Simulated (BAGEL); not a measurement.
# HF/6-31G(d) (density fitting with cc-pvqz-jkfit, spherical functions) run of GeH3Br (SMILES [GeH3][Br])

What is the vertical ionisation energy of GeH3Br at HF/6-31G* (density fitting with cc-pvqz-jkfit, spherical functions)? 

The calculation is run with BAGEL 1.2.2.

16 further runs of the same task are left out: 6 that didn't finish, 10 set aside as unsound or not needed. Runs told in other sessions of the task aren't counted.

**What is known from experiment.**

The values concern the free molecule in the gas phase, which has $C_{3v}$ symmetry and therefore three $a_1$ and three doubly degenerate $e$ fundamentals. A reference work on vibrational spectroscopy gives all six. The Ge–H stretches are at $2116\ \mathrm{cm^{-1}}$ ($\nu_1$, $a_1$) and $2127.0\ \mathrm{cm^{-1}}$ ($\nu_4$, $e$) [1]. The GeH$_3$ deformations follow at $833\ \mathrm{cm^{-1}}$ ($\nu_2$, $a_1$) and $871.4\ \mathrm{cm^{-1}}$ ($\nu_5$, $e$), and the GeH$_3$ rock at $578.1\ \mathrm{cm^{-1}}$ ($\nu_6$, $e$) [1]. The Ge–Br stretch is the lowest, at $305\ \mathrm{cm^{-1}}$ ($\nu_3$, $a_1$) [1]. These are observed fundamentals, not harmonic wavenumbers. The difference matters most for the two Ge–H stretches, where anharmonicity places the fundamental below the harmonic value by some tens of $\mathrm{cm^{-1}}$, more than the separation between the two modes.

For the Ge–Br bond length, one reference work gives $2.297\ \mathrm{Å}$ [2], and another gives $2.299\ \mathrm{Å}$, from microwave and infrared spectroscopy [3]. The two compiled values differ by only $0.002\ \mathrm{Å}$. They serve to check a calculated bond length to about a hundredth of an ångström, but not to decide between methods whose results differ by a few thousandths.

Sources

[1] a printed reference work, on vibrational frequencies of small polyatomic molecules
[2] a printed reference work, on bond lengths, covalent radii and electronegativity differences
[3] a printed reference work, on gas-phase molecular structures, bond lengths and angles

The runs below aren't set against these values.

**1. The structure to begin with**

The species is GeH3Br (5 atoms), meant as a singlet with charge 0. As SMILES, `[GeH3][Br]`. The coordinates come from a PBE0-D4/def2-TZVP relaxation.

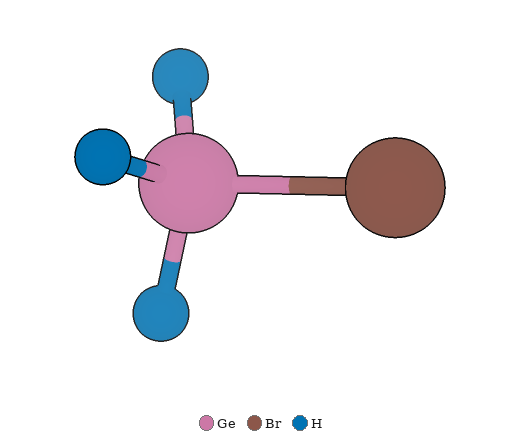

Viewed from a chosen angle; germanium pink, bromine brown, hydrogen blue.

**2. A single-point energy at HF/6-31G(d) (density fitting with cc-pvqz-jkfit, spherical functions)**

input.json reads:

```json
{ "bagel": [

{
  "title": "molecule",
  "basis": "6-31gs.json",
  "df_basis": "cc-pvqz-jkfit",
  "angstrom": true,
  "geometry": [
    { "atom": "Ge", "xyz": [    0.139040,    0.013690,   -0.129150 ] },
    { "atom": "Br", "xyz": [   -1.548450,   -0.152490,    1.438270 ] },
    { "atom": "H", "xyz": [    0.128210,    1.452190,   -0.655100 ] },
    { "atom": "H", "xyz": [   -0.172230,   -0.995930,   -1.238090 ] },
    { "atom": "H", "xyz": [    1.453450,   -0.317450,    0.584070 ] }
  ]
},
{ "title": "hf" },
{ "title": "print", "file": "orbitals.molden", "orbitals": true }

]}
```

The basis set 6-31G* is read from a file made from the Basis Set Exchange's data (not shown).

Started as:

```bash
BAGEL_NUM_THREADS=1 BAGEL input.json > input.out
```

What it wrote:

```text
* using 1 threads per process

  ===============================================================
  ===============================================================

  *** Geometry ***

  { "atom" : "Ge", "xyz" : [      0.262748,      0.025870,     -0.244058 ] },
  { "atom" : "Br", "xyz" : [     -2.926146,     -0.288164,      2.717936 ] },
  { "atom" : "H", "xyz" : [      0.242282,      2.744241,     -1.237960 ] },
  { "atom" : "H", "xyz" : [     -0.325468,     -1.882035,     -2.339651 ] },
  { "atom" : "H", "xyz" : [      2.746622,     -0.599894,      1.103732 ] },

  Number of auxiliary basis functions:      589

  Since a DF basis is specified, we compute 2- and 3-index integrals:
    o Being stored without compression. Storage requirement is 0.023 GB

  Number of basis functions:       70
  Number of electrons      :       70

    * METHOD: MOLECULE                             0.40

  *** RHF ***

  === Nuclear Repulsion ===
   308.2397916128

      * DIIS with orbital gradients will be used.

  === RHF iteration (6-31gs.json) ===
      0      -4648.91989010          0.00683394           0.13
      1      -4648.95049090          0.00336536           0.13
      2      -4648.95464838          0.00087366           0.13
      3      -4648.95504534          0.00019547           0.13
      4      -4648.95506997          0.00005584           0.13
      5      -4648.95507171          0.00001773           0.13
      6      -4648.95507200          0.00000576           0.13
      7      -4648.95507204          0.00000140           0.13
      8      -4648.95507204          0.00000025           0.13
      9      -4648.95507204          0.00000008           0.13
     10      -4648.95507204          0.00000003           0.13
     11      -4648.95507204          0.00000001           0.14
    * SCF iteration converged.

    * Permanent dipole moment:
           (   -0.700798,    -0.069001,     0.650950) a.u.

    * METHOD: HF                                   1.89

    * METHOD: PRINT                                0.01

  ===============================================================
```

Wall time 2.5 s (1 thread of Arm Neoverse V2, shared host).

**3. The doublet cation**

input.json reads:

```json
{ "bagel" : [

{
  "title" : "molecule",
  "basis" : "6-31gs.json",
  "df_basis" : "cc-pvqz-jkfit",
  "angstrom" : true,
  "geometry" : [
    { "atom" : "Ge", "xyz" : [       0.139040,       0.013690,      -0.129150 ] },
    { "atom" : "Br", "xyz" : [      -1.548450,      -0.152490,       1.438270 ] },
    { "atom" : "H", "xyz" : [       0.128210,       1.452190,      -0.655100 ] },
    { "atom" : "H", "xyz" : [      -0.172230,      -0.995930,      -1.238090 ] },
    { "atom" : "H", "xyz" : [       1.453450,      -0.317450,       0.584070 ] }
  ]
},

{ "title" : "uhf", "charge" : 1, "nopen" : 1 },

{ "title" : "print", "file" : "orbitals.molden", "orbitals" : true }

]}
```

The basis set 6-31G* is read from a file made from the Basis Set Exchange's data (not shown).

Started as:

```bash
BAGEL_NUM_THREADS=1 BAGEL input.json > input.out
```

What it wrote:

```text
* using 1 threads per process

  ===============================================================
  ===============================================================

  *** Geometry ***

  { "atom" : "Ge", "xyz" : [      0.262748,      0.025870,     -0.244058 ] },
  { "atom" : "Br", "xyz" : [     -2.926146,     -0.288164,      2.717936 ] },
  { "atom" : "H", "xyz" : [      0.242282,      2.744241,     -1.237960 ] },
  { "atom" : "H", "xyz" : [     -0.325468,     -1.882035,     -2.339651 ] },
  { "atom" : "H", "xyz" : [      2.746622,     -0.599894,      1.103732 ] },

  Number of auxiliary basis functions:      589

  Since a DF basis is specified, we compute 2- and 3-index integrals:
    o Being stored without compression. Storage requirement is 0.023 GB

  Number of basis functions:       70
  Number of electrons      :       70

    * METHOD: MOLECULE                             0.36

  *** Open-shell HF ***

  === Nuclear Repulsion ===
   308.2397916128

      * DIIS with orbital gradients will be used.

  === UHF iteration (6-31gs.json) ===
      0      -4648.48268119          0.01644984           0.23
      1      -4648.55457538          0.00996259           0.22
      2      -4648.57592444          0.00633989           0.23
      3      -4648.58399159          0.00268580           0.22
      4      -4648.59125628          0.00146135           0.22
      5      -4648.59389881          0.00052034           0.22
      6      -4648.59410472          0.00021062           0.22
      7      -4648.59421351          0.00005865           0.22
      8      -4648.59425124          0.00002489           0.22
      9      -4648.59427319          0.00001452           0.23
     10      -4648.59428472          0.00000946           0.23
     11      -4648.59429017          0.00000421           0.22
     12      -4648.59429050          0.00000193           0.23
     13      -4648.59429054          0.00000146           0.22
     14      -4648.59429054          0.00000097           0.22
     15      -4648.59429054          0.00000044           0.22
     16      -4648.59429054          0.00000016           0.23
     17      -4648.59429054          0.00000005           0.23
     18      -4648.59429054          0.00000004           0.22
     19      -4648.59429054          0.00000003           0.22
     20      -4648.59429054          0.00000001           0.22
     21      -4648.59429054          0.00000001           0.22
    * SCF iteration converged.

    * S^2 (UHF) is 0.7581

    * Permanent dipole moment:
           (    0.016499,    -0.022330,    -0.041892) a.u.

    * METHOD: UHF                                  5.20

    * METHOD: PRINT                                0.01

  ===============================================================
```

Run time: 6 s. Hardware: 1 thread of Arm Neoverse V2, shared host.

**4. Outcome**

Level: HF/6-31G* (density fitting with cc-pvqz-jkfit, spherical functions).

| quantity | value |
| --- | --- |
| singlet GeH3Br: total energy | -4648.95507 Eh |
| singlet GeH3Br: dipole moment | 2.44 D |
| singlet GeH3Br: HOMO energy | -11.12 eV |
| singlet GeH3Br: LUMO energy | 2.42 eV |
| singlet GeH3Br: HOMO–LUMO gap | 13.54 eV |
| doublet cation: total energy | -4648.59429 Eh |
| doublet cation: ⟨S²⟩ | 0.758 |
| vertical ionisation energy (to the doublet cation) | 9.817 eV |

What this shows: The vertical ionisation energy comes to 9.82 eV (226 kcal/mol). The negative HOMO energy of the first species, 11.12 eV, lies 1.30 eV above that difference.
